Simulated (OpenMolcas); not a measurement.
**BrCl (SMILES ClBr): levels of theory compared**

Wanted: a comparison of 6 runs (BHLYP/def2-TZVPPD, M06-2X/def2-TZVPPD, PBE/def2-TZVPPD, SVWN5/def2-TZVPPD, r2SCAN/def2-TZVPPD, MP2/def2-TZVPPD) of BrCl. 

The calculation is run with OpenMolcas 26.06.

**What is known from experiment.**

The values below refer to the gaseous diatomic molecule and come from reference works.

Microwave spectroscopy gives an equilibrium bond length r_e of 2.136091 ± 0.000021 Å [4]. Other compiled bond lengths are 2.138 Å [6] and 2.14 Å, the latter resting mainly on molecular spectroscopy [5]. Because r_e refers to the minimum of the potential curve, it can be compared directly with a calculated minimum, without a vibrational correction.

The energy for dissociation into gaseous Br and Cl atoms is listed as 51.5 kcal/mol at 298 K [1]. Compiled bond energies are 51.5 kcal/mol [2] and 52.1 kcal/mol [3]. The formation enthalpy at 298 K, combined with the well-known enthalpies of the atoms, leads to slightly more than 52 kcal/mol, which favours the higher figure at that temperature. A static calculation without spin–orbit coupling should give a larger well depth. Fine structure of the separated atoms, chiefly bromine, lowers the measured energy by about 4 kcal/mol, and zero-point motion lowers it by a further 0.6 kcal/mol or so. Thermal enthalpy at 298 K restores about 0.7 kcal/mol.

The standard enthalpy of formation of the gas is 14.6 kJ/mol [7], also given as 3.50 kcal/mol at 298 K [8]. At 0 K it is 5.28 kcal/mol [9]. The two temperatures involve different reference states, since bromine is liquid at 298 K and crystalline at 0 K.

The electric dipole moment has a magnitude of 0.52 D [10].

The nuclear quadrupole coupling constant eQq/h of ³⁵Cl, from hyperfine structure in the microwave rotational spectrum, is −103.6 MHz [12]; a 1955 compilation gives the same magnitude [11]. This is an early value, and later microwave work puts the magnitude roughly 1 % lower. For ⁷⁹Br the magnitude is 876.8 MHz [11].

Sources

[1] a printed reference work, on bond dissociation energies of gaseous molecules
[2] a printed reference work, on lone pairs, electronegativity and diatomic bond energies
[3] a printed reference work, on bond properties of heteronuclear diatomic molecules
[4] a printed reference work, on nuclear moments and diatomic microwave bond lengths
[5] a printed reference work, on bond energies and bond lengths of simple molecules
[6] a printed reference work, on bond force constants and lengths of diatomic molecules
[7] a printed reference work, on standard thermodynamic properties of inorganic substances
[8] a printed reference work, on thermodynamic properties of gaseous interhalogen compounds
[9] a printed reference work, on thermochemical properties of bromine and cadmium compounds
[10] a printed reference work, on molecular shape, bond polarity and dipole moments
[11] a printed reference work, on nuclear quadrupole coupling in diatomic halides
[12] a printed reference work, on nuclear quadrupole coupling constants and chemical bonding

The runs below aren't set against these values.

## Step 1: The structure to begin with

BrCl: 2 atoms, total charge 0, spin state singlet. SMILES: `ClBr`. The bond length is the measured one.

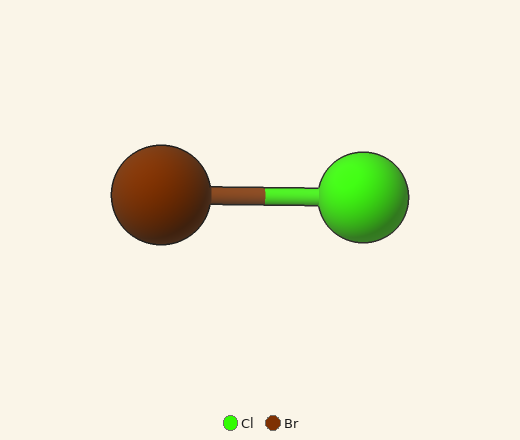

The structure, seen from a chosen angle (chlorine green, bromine brown).

## Step 2: Energy and gradient at BHLYP/def2-TZVPPD (run 1)

test.inp

```
* BrCl Kohn-Sham DFT

&gateway
 baslib
 $CurrDir
 coord
 2
 angstrom
 Cl       0.000000       0.000000       0.000000
 Br       0.000000       0.000000       2.136065
 basis
 def2-TZVPPD
 group
 NoSym

&seward
 gridinput
 Grid=UltraFine
 End of Grid

&scf
 ksdft
 HYB_GGA_XC_BHANDHLYP
 thresholds
 1e-10 1e-07 1e-07 1e-05
 prorbitals
 1 1

&alaska
```

The basis set def2-TZVPPD is read from a file made from the Basis Set Exchange's data (not shown).

Launch:

```bash
export MOLCAS_MEM=1860
pymolcas test.inp > test.log
```

Standard output:

```text
--- Start Module: gateway ---
[...]
--- Stop Module: gateway /rc=_RC_ALL_IS_WELL_ ---
[...]
      Basis functions          108
[...]
--- Start Module: scf ---
[...]
       Convergence after  12 Iterations
[...]
::    Total KS-DFT energy                           -3034.3371722455
[...]
      Total spin, S                                     0.0000000000
[...]
      Total electronic charge=   52.000000
      Total            charge=   -0.000000
[...]
      Dipole Moment (debye):
      Origin of the operator (angstrom)=    0.0000    0.0000    1.4802
                   X=  6.4527E-15               Y= -3.1721E-15               Z=  4.7972E-01           Total=  4.7972E-01
      Quadrupole Moment (debye*angstrom):
[...]
--- Stop Module: scf /rc=_RC_ALL_IS_WELL_ ---
[...]
--- Start Module: alaska ---
[...]
 *              Molecular gradients               *
 **************************************************
  Irreducible representation: a
 ------------------------------------------------------------------------------------------
                              X                       Y                       Z
 ------------------------------------------------------------------------------------------
  CL1              -6.12906476890664E-15    7.72242133947095E-16   -7.57002264869300E-04
  BR2               6.13295094283379E-15   -7.72912970812896E-16    7.57002264869300E-04
 ------------------------------------------------------------------------------------------
--- Stop Module: alaska /rc=_RC_ALL_IS_WELL_ ---
[...]
```

It took 17 s on 1 thread of Arm Neoverse V2, shared host; peak memory 0.63 GiB.

## Step 3: Energy and gradient at M06-2X/def2-TZVPPD (run 2)

calc.input

```
&GATEWAY
BasLib=$CurrDir
Coord
2
angstrom
Cl       0.000000       0.000000       0.000000
Br       0.000000       0.000000       2.136065
Basis=def2-TZVPPD
Group=NoSym
&SEWARD
GridInput
Grid=UltraFine
End of Grid
&SCF
KSDFT=M062X
Thresholds=1e-10 1e-07 1e-07 1e-05
PrOrbitals=1 1
&ALASKA
```

The basis set def2-TZVPPD is read from a file made from the Basis Set Exchange's data (not shown).

Launch:

```bash
export MOLCAS_MEM=1860
pymolcas calc.input > calc.log
```

Standard output:

```text
--- Start Module: gateway ---
[...]
--- Stop Module: gateway /rc=_RC_ALL_IS_WELL_ ---
[...]
      Basis functions          108
[...]
--- Start Module: scf ---
[...]
       Convergence after  12 Iterations
[...]
::    Total KS-DFT energy                           -3034.3691775087
[...]
      Total spin, S                                     0.0000000000
[...]
      Total electronic charge=   52.000000
      Total            charge=   -0.000000
[...]
      Dipole Moment (debye):
      Origin of the operator (angstrom)=    0.0000    0.0000    1.4802
                   X=  3.5212E-15               Y= -2.2426E-15               Z=  4.3639E-01           Total=  4.3639E-01
      Quadrupole Moment (debye*angstrom):
[...]
--- Stop Module: scf /rc=_RC_ALL_IS_WELL_ ---
[...]
--- Start Module: alaska ---
[...]
 *              Molecular gradients               *
 **************************************************
  Irreducible representation: a
 ------------------------------------------------------------------------------------------
                              X                       Y                       Z
 ------------------------------------------------------------------------------------------
  CL1              -3.24383555773567E-15   -1.76229973725053E-16   -5.03687634221706E-04
  BR2               3.24482489221808E-15    1.72963814680453E-16    5.03687634250127E-04
 ------------------------------------------------------------------------------------------
--- Stop Module: alaska /rc=_RC_ALL_IS_WELL_ ---
[...]
```

Run time: 20 s. Hardware: 1 thread of Arm Neoverse V2, shared host; peak memory 0.63 GiB.

Runs 3 to 4 aren't shown in full; the table further down has their settings and results.

## Step 4: Energy and forces at r2SCAN/def2-TZVPPD (run 5)

test.inp

```
* BrCl Kohn-Sham DFT
>>> EXPORT MOLCAS_PRINT=2

&gateway
 baslib=$CurrDir
 coord
 2
 angstrom
 Cl       0.000000       0.000000       0.000000
 Br       0.000000       0.000000       2.136065
 basis=def2-TZVPPD
 group=NoSym

&seward
 gridinput
 Grid=UltraFine
 End of Grid

&scf
 ksdft=2
 1.0 MGGA_X_R2SCAN
 1.0 MGGA_C_R2SCAN
 thresholds=1e-10 1e-07 1e-07 1e-05
 prorbitals=1 1

&alaska
```

The basis set def2-TZVPPD is read from a file made from the Basis Set Exchange's data (not shown).

Launch:

```bash
export MOLCAS_MEM=1860
pymolcas test.inp > test.log
```

Standard output:

```text
--- Start Module: gateway ---
[...]
--- Stop Module: gateway /rc=_RC_ALL_IS_WELL_ ---
[...]
      Basis functions          108
[...]
--- Start Module: scf ---
[...]
       Convergence after  13 Iterations
[...]
::    Total KS-DFT energy                           -3034.3006700919
[...]
      Total spin, S                                     0.0000000000
[...]
      Total electronic charge=   52.000000
      Total            charge=   -0.000000
[...]
      Dipole Moment (debye):
      Origin of the operator (angstrom)=    0.0000    0.0000    1.4802
                   X=  9.3179E-16               Y= -6.1886E-15               Z=  4.3125E-01           Total=  4.3125E-01
      Quadrupole Moment (debye*angstrom):
[...]
--- Stop Module: scf /rc=_RC_ALL_IS_WELL_ ---
[...]
--- Start Module: alaska ---
[...]
 *              Molecular gradients               *
 **************************************************
  Irreducible representation: a
 ------------------------------------------------------------------------------------------
                              X                       Y                       Z
 ------------------------------------------------------------------------------------------
  CL1               3.53650001529891E-16   -7.51207979275482E-18    2.80117424293991E-03
  BR2              -3.52623397597818E-16    7.05129386944848E-18   -2.80117424289728E-03
 ------------------------------------------------------------------------------------------
--- Stop Module: alaska /rc=_RC_ALL_IS_WELL_ ---
[...]
```

Run time: 21 s. Hardware: 1 thread of Arm Neoverse V2, shared host; peak memory 0.63 GiB.

## Step 5: The energy at MP2/def2-TZVPPD (run 6)

run.inp

```
&GATEWAY
 BASLIB
 $CurrDir
 COORD
 2
 angstrom
 Cl       0.000000       0.000000       0.000000
 Br       0.000000       0.000000       2.136065
 BASIS
 def2-TZVPPD
 GROUP
 NoSym

&SEWARD

&SCF
 THRESHOLDS
 1e-10 1e-07 1e-07 1e-05
 PRORBITALS
 1

&MBPT2
 FROZEN
 14
```

The basis set def2-TZVPPD is read from a file made from the Basis Set Exchange's data (not shown).

Launch:

```bash
export MOLCAS_MEM=1860
pymolcas run.inp > run.log
```

Standard output:

```text
--- Start Module: gateway ---
[...]
--- Stop Module: gateway /rc=_RC_ALL_IS_WELL_ ---
[...]
      Basis functions          108
[...]
--- Start Module: scf ---
[...]
       Convergence after  13 Iterations
[...]
::    Total SCF energy                              -3031.9036225275
[...]
      Total spin, S                                     0.0000000000
[...]
      Total electronic charge=   52.000000
      Total            charge=   -0.000000
[...]
      Dipole Moment (debye):
      Origin of the operator (angstrom)=    0.0000    0.0000    1.4802
                   X=  9.4606E-15               Y=  9.2713E-16               Z=  4.9664E-01           Total=  4.9664E-01
      Quadrupole Moment (debye*angstrom):
[...]
--- Stop Module: scf /rc=_RC_ALL_IS_WELL_ ---
[...]
--- Start Module: mbpt2 ---
[...]
WARNING!
Default frozen orbitals as non valence orbitals is overwritten by user input.
Default values:  19
[...]
       Reference weight ( Cref**2 )         =        0.87048
::    Total MBPT2 energy                            -3032.3698956059
[...]
      Total MBPT2 calculations                           0.23      0.27
--- Stop Module: mbpt2 /rc=_RC_ALL_IS_WELL_ ---
[...]
```

It took 6.3 s on 1 thread of Arm Neoverse V2, shared host; peak memory 0.63 GiB.

## Step 6: All runs side by side

| run | level | task | integration grid | energy (Eh) | dipole moment (D) of the reference | HOMO energy (eV) | LUMO energy (eV) | wall time |
| --- | --- | --- | --- | --- | --- | --- | --- | --- |
| 1 | BHLYP/def2-TZVPPD | gradient | UltraFine | -3034.337172 | 0.48 | -9.59 | -2.36 | 17 s |
| 2 | M06-2X/def2-TZVPPD | gradient | UltraFine | -3034.369178 | 0.44 | -9.65 | -2.37 | 20 s |
| 3 | PBE/def2-TZVPPD | gradient | UltraFine | -3033.779016 | 0.44 | -7.06 | -4.41 | 19 s |
| 4 | SVWN5/def2-TZVPPD | gradient | UltraFine | -3029.325057 | 0.43 | -7.19 | -4.64 | 15 s |
| 5 | r2SCAN/def2-TZVPPD | gradient | UltraFine | -3034.300670 | 0.43 | -7.37 | -4.32 | 21 s |
| 6 | MP2/def2-TZVPPD | energy | – | -3032.369896 | 0.50 | -11.49 | 0.22 | 6.3 s |

## Step 7: Summary of results

```
                                           quantity           value
                                run 6: total energy  -3032.36990 Eh
          run 6: dipole moment (mean-field density)          0.50 D
         run 6: HOMO energy (Hartree–Fock orbitals)       -11.49 eV
         run 6: LUMO energy (Hartree–Fock orbitals)         0.22 eV
       run 6: HOMO–LUMO gap (Hartree–Fock orbitals)        11.71 eV
run 6: correlation energy (14 core orbitals frozen)      -466.3 mEh
```

**Reading.** Over runs 1, 2, 3, 4, 5 the dipole moment (its size) runs from 0.43 D (SVWN5/def2-TZVPPD) to 0.48 D (BHLYP/def2-TZVPPD). Over runs 1, 2, 3, 4, 5 the HOMO–LUMO gap runs from 2.56 eV (SVWN5/def2-TZVPPD) to 7.28 eV (M06-2X/def2-TZVPPD). Totals of different functionals can't be ranked against each other. All runs together took 99 s, the longest 21 s.
